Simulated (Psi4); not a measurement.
# SiH4 (SMILES [H][Si]([H])([H])[H]) at B3LYP/aug-cc-pVDZ (ints tolerance 1e-10, sweep point 5)

Aim: the vertical electron affinity of SiH4 at B3LYP/aug-cc-pVDZ (ints tolerance 1e-10, sweep point 5), from 2 runs. 

Program for the calculation: Psi4 1.11.

4 further runs of the same task are left out: 4 set aside as unsound or not needed.

**What is known from experiment.**

All values here are for the gas-phase molecule and come from reference works, so they suit general comparison rather than fine tests. The Si–H bond length is given as 1.480 ± 0.005 Å [3], with 1.479 Å [1] and 1.481 Å [2] beside it.

The vibrational fundamentals include the symmetric stretch ν₁ (a₁) at 2187.0 cm⁻¹, the antisymmetric stretch ν₃ (t₂) at 2190.6 cm⁻¹ and the bend ν₄ (t₂) at 914.2 cm⁻¹ [7]. Anharmonicity puts the observed stretches roughly 80 cm⁻¹ below harmonic frequencies, far more than the gap between the two.

The standard enthalpy of formation of the gas is 34.3 kJ/mol [4]; another compilation gives 8.2 kcal/mol at 298.15 K [6], which is the same value within rounding. Relative to a static reaction energy from solid silicon and H₂, zero-point motion raises the enthalpy by about 20 kJ/mol, and thermal terms at room temperature lower it by about 10 kJ/mol.

The first ionisation energy is 11.00 ± 0.02 eV [10]. This corresponds to the adiabatic threshold; vertical ionisation lies more than 1 eV higher, because the cation distorts strongly from the tetrahedral shape.

For the Si 2p core level, Rydberg series limits in soft X-ray absorption lie at 107.2 eV (2p₃/₂) and 107.8 eV (2p₁/₂) [9]. The difference of 0.6 eV is the spin-orbit splitting. Photoelectron spectroscopy gives a Si 2p binding energy of 107.1 eV [12], slightly below both limits.

Gas-kinetic measurements give Arrhenius activation energies for hydrogen abstraction. For attack by CF₃ they are 4.9 kcal/mol with SiH₄ and 6.0 kcal/mol with SiD₄; for CH₃ they are 6.9 and 8.2 kcal/mol [8]. Deuteration thus raises the activation energy by 1.1 and 1.3 kcal/mol, in the direction expected from the lower zero-point energy of the Si–D bond. These are fitted rate parameters, not classical barrier heights.

The remaining values are less secure. The bend ν₂ (e) is listed at 974.6 cm⁻¹ [7], a little above the usual value of about 970 cm⁻¹. Stretching frequencies of 2180 cm⁻¹ (symmetric) and 2183 cm⁻¹ (antisymmetric) [1] are old and several cm⁻¹ too low. A formation enthalpy of 30.54 kJ/mol [5] is likewise an older figure, below the now usual 34 kJ/mol. The average dipole polarizability of 5.44 × 10⁻²⁴ cm³ [11] is unusually high, the usual value being about 4.8 × 10⁻²⁴ cm³.

Sources

[1] a printed reference work, on XH stretching frequencies of simple hydrides
[2] a printed reference work, on equilibrium geometries of small hydride molecules
[3] a printed reference work, on bond lengths and angles of inorganic molecules
[4] a printed reference work, on standard thermodynamic data of inorganic substances
[5] a printed reference work, on standard thermochemical data of inorganic and organic substances
[6] a printed reference work, on standard thermochemical properties of inorganic compounds
[7] a printed reference work, on vibrational frequencies of small polyatomic molecules
[8] a printed reference work, on gas-phase hydrogen abstraction by radicals from silanes
[9] a printed reference work, on synchrotron absorption and photoionization spectroscopy of molecules
[10] a printed reference work, on ionisation energies of gas-phase atoms and small molecules
[11] a printed reference work, on average electric dipole polarizabilities of molecules
[12] a printed reference work, on core-level binding energies from photoelectron spectroscopy

This is context; the session makes no direct comparison.

## Step 1: The molecule

SiH4 has 5 atoms, charge 0, and is taken as a singlet. As SMILES, `[H][Si]([H])([H])[H]`. Geometry: relaxed at GFN2-xTB.

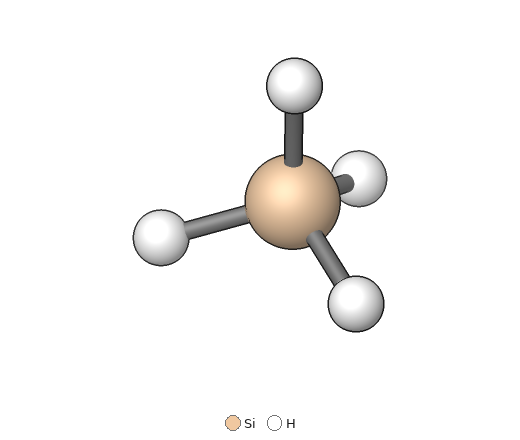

Viewed from a chosen angle; silicon light orange, hydrogen white.

## Step 2: A single-point energy at B3LYP/aug-cc-pVDZ (ints tolerance 1e-10, sweep point 5)

The input, calc.dat:

```
memory 1600 MB

molecule mol {
  0 1
  Si     0.000060    -0.000040     0.000090
  H      0.011300    -0.019430     1.460880
  H      1.373450     0.011260    -0.497760
  H     -0.696580     1.196700    -0.465720
  H     -0.688230    -1.188490    -0.497490
  units angstrom
  symmetry c1
}

set {
  basis                aug-cc-pVDZ
  puream               true
  scf_type             direct
  dft_radial_points    99
  dft_spherical_points 590
  ints_tolerance       1e-10
  maxiter              60
}

energy_value = energy('b3lyp')
print_variables()
```

On the command line:

```sh
$ psi4 -i calc.dat -o calc.out -n 1
```

calc.out:

```text
[...]
  Running in c1 symmetry.
[...]
  Nuclear repulsion =   21.615746946501567
[...]
  Multiplicity = 1
[...]
  Nalpha       = 9
  Nbeta        = 9
[...]
    Number of basis functions: 63
[...]
   @DF-RKS iter   1:  -291.85371801385736   -3.37967e-01   3.60903e-03 ADIIS/DIIS
[...]
   @RKS iter   7:  -291.89804165507860   -2.07137e-09   1.39283e-07 DIIS
[...]
    Orbital Energies [Eh]
    ---------------------
    Doubly Occupied:
       1A    -66.135685     2A     -5.284671     3A     -3.642828
       4A     -3.642828     5A     -3.642827     6A     -0.555304
       7A     -0.356558     8A     -0.356539     9A     -0.356517
[...]
  @RKS Final Energy:  -291.89804165507860
   => Energetics <=
    Nuclear Repulsion Energy =             21.6157469465015666
    One-Electron Energy =                -446.2030521089465083
    Two-Electron Energy =                 150.7498110558260862
    DFT Exchange-Correlation Energy =     -18.0605475484597697
    Empirical Dispersion Energy =           0.0000000000000000
    VV10 Nonlocal Energy =                  0.0000000000000000
    Total Energy =                       -291.8980416550786003
[...]
 Multipole Moments:
 ------------------------------------------------------------------------------------
     Multipole            Electronic (a.u.)      Nuclear  (a.u.)        Total (a.u.)
 ------------------------------------------------------------------------------------
 L = 1.  Multiply by 2.5417464519 to convert [e a0] to [Debye]
 Dipole X            :          0.0003609           -0.0002456            0.0001153
 Dipole Y            :         -0.0002662            0.0001637           -0.0001025
 Dipole Z            :          0.0005342           -0.0003684            0.0001658
 Magnitude           :                                                    0.0002265
[...]
```

Wall time 5.7 s (1 thread of Intel Xeon 6975P-C (Granite Rapids), shared host); peak memory 0.83 GiB.

## Step 3: The doublet anion at the same level

The input, job.inp:

```
memory 1.6 GB

molecule {
  -1 2
  Si     0.000060    -0.000040     0.000090
  H      0.011300    -0.019430     1.460880
  H      1.373450     0.011260    -0.497760
  H     -0.696580     1.196700    -0.465720
  H     -0.688230    -1.188490    -0.497490
  symmetry c1
}

set {
  basis                aug-cc-pVDZ
  reference            uks
  puream               true
  scf_type             direct
  dft_radial_points    99
  dft_spherical_points 590
  ints_tolerance       1e-10
  maxiter              100
}

energy("b3lyp")
print_variables()
```

On the command line:

```sh
$ psi4 job.inp job.out -n 1
```

job.out:

```text
[...]
  Running in c1 symmetry.
[...]
  Nuclear repulsion =   21.615746946501567
[...]
  Multiplicity = 2
[...]
  Nalpha       = 10
  Nbeta        = 9
[...]
    Number of basis functions: 63
[...]
   @DF-UKS iter   1:  -291.65115958995364   -1.35408e-01   5.87800e-03 DIIS/ADIIS
[...]
   @UKS iter  13:  -291.87505456410076   -9.29379e-08   6.05974e-07 DIIS
[...]
   @S^2 Observed:                7.500638837E-01
[...]
    Orbital Energies [Eh]
    ---------------------
    Alpha Occupied:
       1A    -65.993308     2A     -5.143281     3A     -3.501224
       4A     -3.501224     5A     -3.501224     6A     -0.418067
       7A     -0.219447     8A     -0.219430     9A     -0.219409
      10A      0.058140
    Alpha Virtual:
      11A      0.105505    12A      0.105506    13A      0.105507
      14A      0.127468    15A      0.127472    16A      0.127476
      17A      0.197616    18A      0.204306    19A      0.204315
      20A      0.204335    21A      0.229211    22A      0.229215
      23A      0.297995    24A      0.374964    25A      0.374977
[...]
  @UKS Final Energy:  -291.87505456410076
   => Energetics <=
    Nuclear Repulsion Energy =             21.6157469465015666
    One-Electron Energy =                -448.6895800314708822
    Two-Electron Energy =                 153.3232264139376753
    DFT Exchange-Correlation Energy =     -18.1244478930691670
    Empirical Dispersion Energy =           0.0000000000000000
    VV10 Nonlocal Energy =                  0.0000000000000000
    Total Energy =                       -291.8750545641007648
[...]
 Multipole Moments:
 ------------------------------------------------------------------------------------
     Multipole            Electronic (a.u.)      Nuclear  (a.u.)        Total (a.u.)
 ------------------------------------------------------------------------------------
 L = 1.  Multiply by 2.5417464519 to convert [e a0] to [Debye]
 Dipole X            :          0.0001209           -0.0002456           -0.0001247
 Dipole Y            :          0.0000590            0.0001637            0.0002227
 Dipole Z            :          0.0001646           -0.0003684           -0.0002038
 Magnitude           :                                                    0.0003266
[...]
```

Run time: 12 s. Hardware: 1 thread of Intel Xeon 6975P-C (Granite Rapids), shared host; peak memory 0.8 GiB.

## Step 4: What came out

Level: B3LYP/aug-cc-pVDZ (ints tolerance 1e-10, sweep point 5).

```
                                         quantity          value
                       singlet SiH4: total energy  -291.89804 Eh
                      singlet SiH4: dipole moment         0.00 D
                        singlet SiH4: HOMO energy       -9.70 eV
                        singlet SiH4: LUMO energy       -0.20 eV
                      singlet SiH4: HOMO–LUMO gap        9.50 eV
                      doublet anion: total energy  -291.87505 Eh
doublet anion: HOMO energy (highest over α and β)        1.58 eV
 doublet anion: LUMO energy (lowest over α and β)        2.46 eV
                              doublet anion: ⟨S²⟩          0.750
vertical electron affinity (to the doublet anion)      -0.626 eV
```

**Reading.** The anion lies 0.63 eV (14.4 kcal/mol) above the neutral: the electron isn't bound at this level, and such a value depends on the basis. The HOMO (doublet anion) lies at positive energy, 1.58 eV; only total energies tell whether the electron is bound.
